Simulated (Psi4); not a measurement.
# CCSD/6-311+G(d,p) run of BCl3 (boron trichloride)

Aim: the energy change on altering one bond length of BCl3 (boron trichloride) at CCSD/6-311+G**, from 2 runs. 

The calculation is run with Psi4 1.11.

1 further run of the same task is left out (set aside as unsound or not needed).

**What is known from experiment.**

Boron trichloride is a planar, trigonal molecule (D₃h) in which three equal B–Cl σ bonds are supplemented by π donation from chlorine into the otherwise empty boron p orbital.

The bond length from gas electron diffraction is 1.742 Å [6]. An older compiled value, 1.72 ± 0.01 Å [5], is short against the modern distance of about 1.74 Å, and the diffraction value is to be preferred. Being averaged over vibration, the latter exceeds the equilibrium distance by some thousandths of an ångström, which matters at the precision quoted.

The π system and the chlorine lone pairs appear in compiled ultraviolet photoelectron data for the gas. The first ionisation, from the in-plane lone-pair orbital 1a₂′, has an adiabatic energy of 11.64 ± 0.02 eV and a vertical energy of 11.73 ± 0.01 eV [4]. For the band assigned to 1e″, the out-of-plane lone pairs, the corresponding energies are 12.19 ± 0.04 and 12.39 ± 0.02 eV [4]; this assignment is disputed, and another study gives the band to the in-plane orbital 3e′. The π-bonding orbital 1a₂″ follows at 14.22 ± 0.02 eV adiabatic and 14.42 ± 0.01 eV vertical [4]. The vertical energies are the ones to set beside a calculation that keeps the cation at the neutral geometry; the adiabatic ones call for a relaxed cation.

The strength of the bonds is reflected in the enthalpy of formation of the gas from the elements, compiled as −96.5 kcal/mol at 298 K [1, 2]. The value of −403.76 kJ/mol in another reference work [3] is the same figure in other units, so the three entries are best counted as one.

Sources

[1] a printed reference work, on thermochemical data for barium, beryllium, bismuth, boron compounds
[2] a printed reference work, on standard thermodynamic properties of inorganic and organic compounds
[3] a printed reference work, on standard thermodynamic data of inorganic and organic substances
[4] a printed reference work, on ultraviolet photoelectron ionization energies of small molecules
[5] a printed reference work, on bond lengths and angles of inorganic molecules
[6] a printed reference work, on gas-phase structures of small inorganic molecules

This is context; the session makes no direct comparison.

**1. The system as given**

The species is BCl3 (4 atoms), meant as a singlet with charge 0. SMILES: `ClB(Cl)Cl`. Geometry: relaxed at PBE0-D4/def2-TZVP.

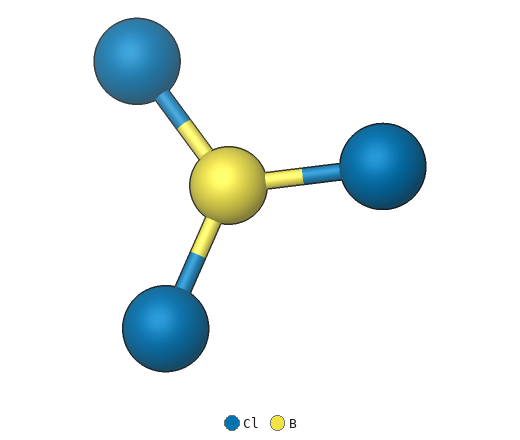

The structure, seen from a chosen angle (chlorine blue, boron yellow).

**2. A single-point energy at CCSD/6-311+G(d,p)**

input.json

```json
{
  "schema_name": "qcschema_input",
  "schema_version": 1,
  "molecule": {
    "schema_name": "qcschema_molecule",
    "schema_version": 2,
    "symbols": ["Cl", "B", "Cl", "Cl"],
    "geometry": [-0.48739816, 0.97593016, 3.0960139, 0.0, 0.0, -1.89e-05, 1.78014091, -2.68919366, -0.61227126, -1.29276164, 1.7132446, -2.48370484],
    "molecular_charge": 0,
    "molecular_multiplicity": 1,
    "fix_symmetry": "c1"
  },
  "driver": "energy",
  "model": {
    "method": "ccsd",
    "basis": "6-311+G**"
  },
  "keywords": {
    "puream": true,
    "e_convergence": 1e-09,
    "d_convergence": 1e-08,
    "scf_type": "pk",
    "num_frozen_docc": 16
  }
}
```

The run is started by

```sh
$ psi4 --qcschema input.json -n 1 --memory 1600MB
```

stdout:

```text
[...]
  Running in c1 symmetry.
[...]
  Nuclear repulsion =  230.173161837595160
[...]
  Multiplicity = 1
[...]
  Nalpha       = 28
  Nbeta        = 28
[...]
    Number of basis functions: 112
[...]
   @RHF iter   1: -1403.30600690156098   -1.74543e-01   2.28999e-03 ADIIS/DIIS
[...]
   @RHF iter   9: -1403.33954125195169   -7.91260e-11   9.95793e-09 DIIS
[...]
    Orbital Energies [Eh]
    ---------------------
    Doubly Occupied:
       1A   -104.861421     2A   -104.861418     3A   -104.861416
       4A    -10.590144     5A    -10.590141     6A    -10.590113
       7A     -8.058163     8A     -8.058159     9A     -8.058158
      10A     -8.055847    11A     -8.055843    12A     -8.055841
      13A     -8.055476    14A     -8.055473    15A     -8.055471
      16A     -7.779499    17A     -1.187000    18A     -1.124443
      19A     -1.124438    20A     -0.710223    21A     -0.616608
      22A     -0.616605    23A     -0.559850    24A     -0.496342
      25A     -0.496340    26A     -0.486256    27A     -0.486253
      28A     -0.459877
[...]
  @RHF Final Energy: -1403.33954125195169
   => Energetics <=
    Nuclear Repulsion Energy =            230.1731618375951598
    One-Electron Energy =               -2397.0117779993151998
    Two-Electron Energy =                 763.4990749097685239
    Total Energy =                      -1403.3395412519514593
[...]
 Multipole Moments:
 ------------------------------------------------------------------------------------
     Multipole            Electronic (a.u.)      Nuclear  (a.u.)        Total (a.u.)
 ------------------------------------------------------------------------------------
 L = 1.  Multiply by 2.5417464519 to convert [e a0] to [Debye]
 Dipole X            :         -0.0000194           -0.0000020           -0.0000214
 Dipole Y            :          0.0000370           -0.0000020            0.0000350
 Dipole Z            :         -0.0000597            0.0000100           -0.0000497
 Magnitude           :                                                    0.0000644
[...]
      * MP2 total energy                      = -1403.840495022142022
[...]
      * CCSD total energy                     = -1403.875545481795825
[...]
```

The result, in JSON:

```text
{
 "driver": "energy",
 "model": {
  "method": "ccsd",
  "basis": "6-311+G**"
 },
 "success": true,
 "return_result": -1403.8755454817958,
 "properties": {
  "calcinfo_nbasis": 112,
  "calcinfo_nmo": 112,
  "calcinfo_nalpha": 28,
  "calcinfo_nbeta": 28,
  "calcinfo_natom": 4,
  "nuclear_repulsion_energy": 230.17316183759516,
  "return_energy": -1403.8755454817958,
  "scf_one_electron_energy": -2397.011777999315,
  "scf_two_electron_energy": 763.4990749097685,
  "scf_dipole_moment": [-2.139589560479216e-05, 3.500588695271034e-05, -4.968753101941559e-05],
  "scf_total_energy": -1403.3395412519517,
  "scf_iterations": 9,
  "mp2_same_spin_correlation_energy": -0.1367726798457704,
  "mp2_opposite_spin_correlation_energy": -0.3641810903515545,
  "mp2_singles_energy": -2.88738545189757e-26,
  "mp2_doubles_energy": -0.5009537701973249,
  "mp2_correlation_energy": -0.5009537701973249,
  "mp2_total_energy": -1403.840495022142,
  "ccsd_same_spin_correlation_energy": -0.12979252174393863,
  "ccsd_opposite_spin_correlation_energy": -0.4062117081072377,
  "ccsd_singles_energy": 0.0,
  "ccsd_doubles_energy": -0.5360042298511764,
  "ccsd_correlation_energy": -0.5360042298511761,
  "ccsd_total_energy": -1403.8755454817958,
  "ccsd_iterations": 15
 }
}
```

Wall time 26 s (1 thread of Intel Xeon 6975P-C (Granite Rapids), shared host); peak memory 1.1 GiB.

**3. The distorted shape**

input.dat

```
memory 1600 MB

molecule system {
  0 1
  Cl    -0.567430     1.136180     3.604396
  B      0.000000     0.000000    -0.000010
  Cl     0.942010    -1.423060    -0.324000
  Cl    -0.684100     0.906610    -1.314320
  symmetry c1
}

set basis 6-311+G**
set reference rhf
set puream true
set e_convergence 1e-09
set d_convergence 1e-08
set scf_type pk
set num_frozen_docc 16

e, wfn = energy("ccsd", return_wfn=True)
```

The run is started by

```sh
$ psi4 -n 1 input.dat output.dat
```

output.dat:

```text
[...]
  Running in c1 symmetry.
[...]
  Nuclear repulsion =  176.486882335595510
[...]
  Multiplicity = 1
[...]
  Nalpha       = 28
  Nbeta        = 28
[...]
    Number of basis functions: 112
[...]
   @RHF iter   1: -1402.97635549001575   -5.11548e-01   3.75177e-03 DIIS/ADIIS
[...]
   @RHF iter  13: -1403.11442159229296   -1.40972e-11   5.83926e-09 DIIS
[...]
    Orbital Energies [Eh]
    ---------------------
    Doubly Occupied:
       1A   -104.966530     2A   -104.966525     3A   -104.732431
       4A    -10.692354     5A    -10.692335     6A    -10.455108
       7A     -8.160183     8A     -8.160178     9A     -8.157549
      10A     -8.157544    11A     -8.157313    12A     -8.157308
      13A     -7.924982    14A     -7.922429    15A     -7.920832
      16A     -7.920829    17A     -1.257321    18A     -1.212875
      19A     -0.941633    20A     -0.780170    21A     -0.685055
      22A     -0.624378    23A     -0.623587    24A     -0.568845
      25A     -0.556152    26A     -0.357824    27A     -0.357823
      28A     -0.329342
[...]
  @RHF Final Energy: -1403.11442159229296
   => Energetics <=
    Nuclear Repulsion Energy =            176.4868823355955101
    One-Electron Energy =               -2288.3237358677502016
    Two-Electron Energy =                 708.7224319398618491
    Total Energy =                      -1403.1144215922927287
[...]
 Multipole Moments:
 ------------------------------------------------------------------------------------
     Multipole            Electronic (a.u.)      Nuclear  (a.u.)        Total (a.u.)
 ------------------------------------------------------------------------------------
 L = 1.  Multiply by 2.5417464519 to convert [e a0] to [Debye]
 Dipole X            :          0.7411383           -0.0621357            0.6790026
 Dipole Y            :         -1.4840141            0.1244099           -1.3596041
 Dipole Z            :         -4.7080379            0.3946931           -4.3133448
 Magnitude           :                                                    4.5732386
[...]
      * MP2 total energy                      = -1403.628915917509403
[...]
      * CCSD total energy                     = -1403.676007583450200
[...]
```

Run time: 33 s. Hardware: 1 thread of Intel Xeon 6975P-C (Granite Rapids), shared host; peak memory 1.1 GiB.

**4. Summary of results**

At CCSD/6-311+G**, 16 core orbitals frozen:

```
                                                          quantity           value
                                         first shape: total energy  -1403.87555 Eh
                  first shape: HOMO energy (Hartree–Fock orbitals)       -12.51 eV
                  first shape: LUMO energy (Hartree–Fock orbitals)         1.28 eV
                first shape: HOMO–LUMO gap (Hartree–Fock orbitals)        13.79 eV
         first shape: correlation energy (16 core orbitals frozen)      -536.0 mEh
                                        first shape: T1 diagnostic           0.013
                                     distorted shape: total energy  -1403.67601 Eh
              distorted shape: HOMO energy (Hartree–Fock orbitals)        -8.96 eV
              distorted shape: LUMO energy (Hartree–Fock orbitals)        -3.18 eV
            distorted shape: HOMO–LUMO gap (Hartree–Fock orbitals)         5.78 eV
     distorted shape: correlation energy (16 core orbitals frozen)      -561.6 mEh
                                    distorted shape: T1 diagnostic           0.083
energy change with the Cl1–B2 bond stretched from 1.737 to 3.822 Å        5.430 eV
```

With the Cl1–B2 bond stretched from 1.737 to 3.822 Å the energy rises by 5.43 eV (524 kJ/mol). The first shape isn't relaxed at this level, so the change isn't measured from a minimum. The T1 diagnostic (distorted shape) of 0.083 is above the customary mark for such species, so a single reference may not serve.
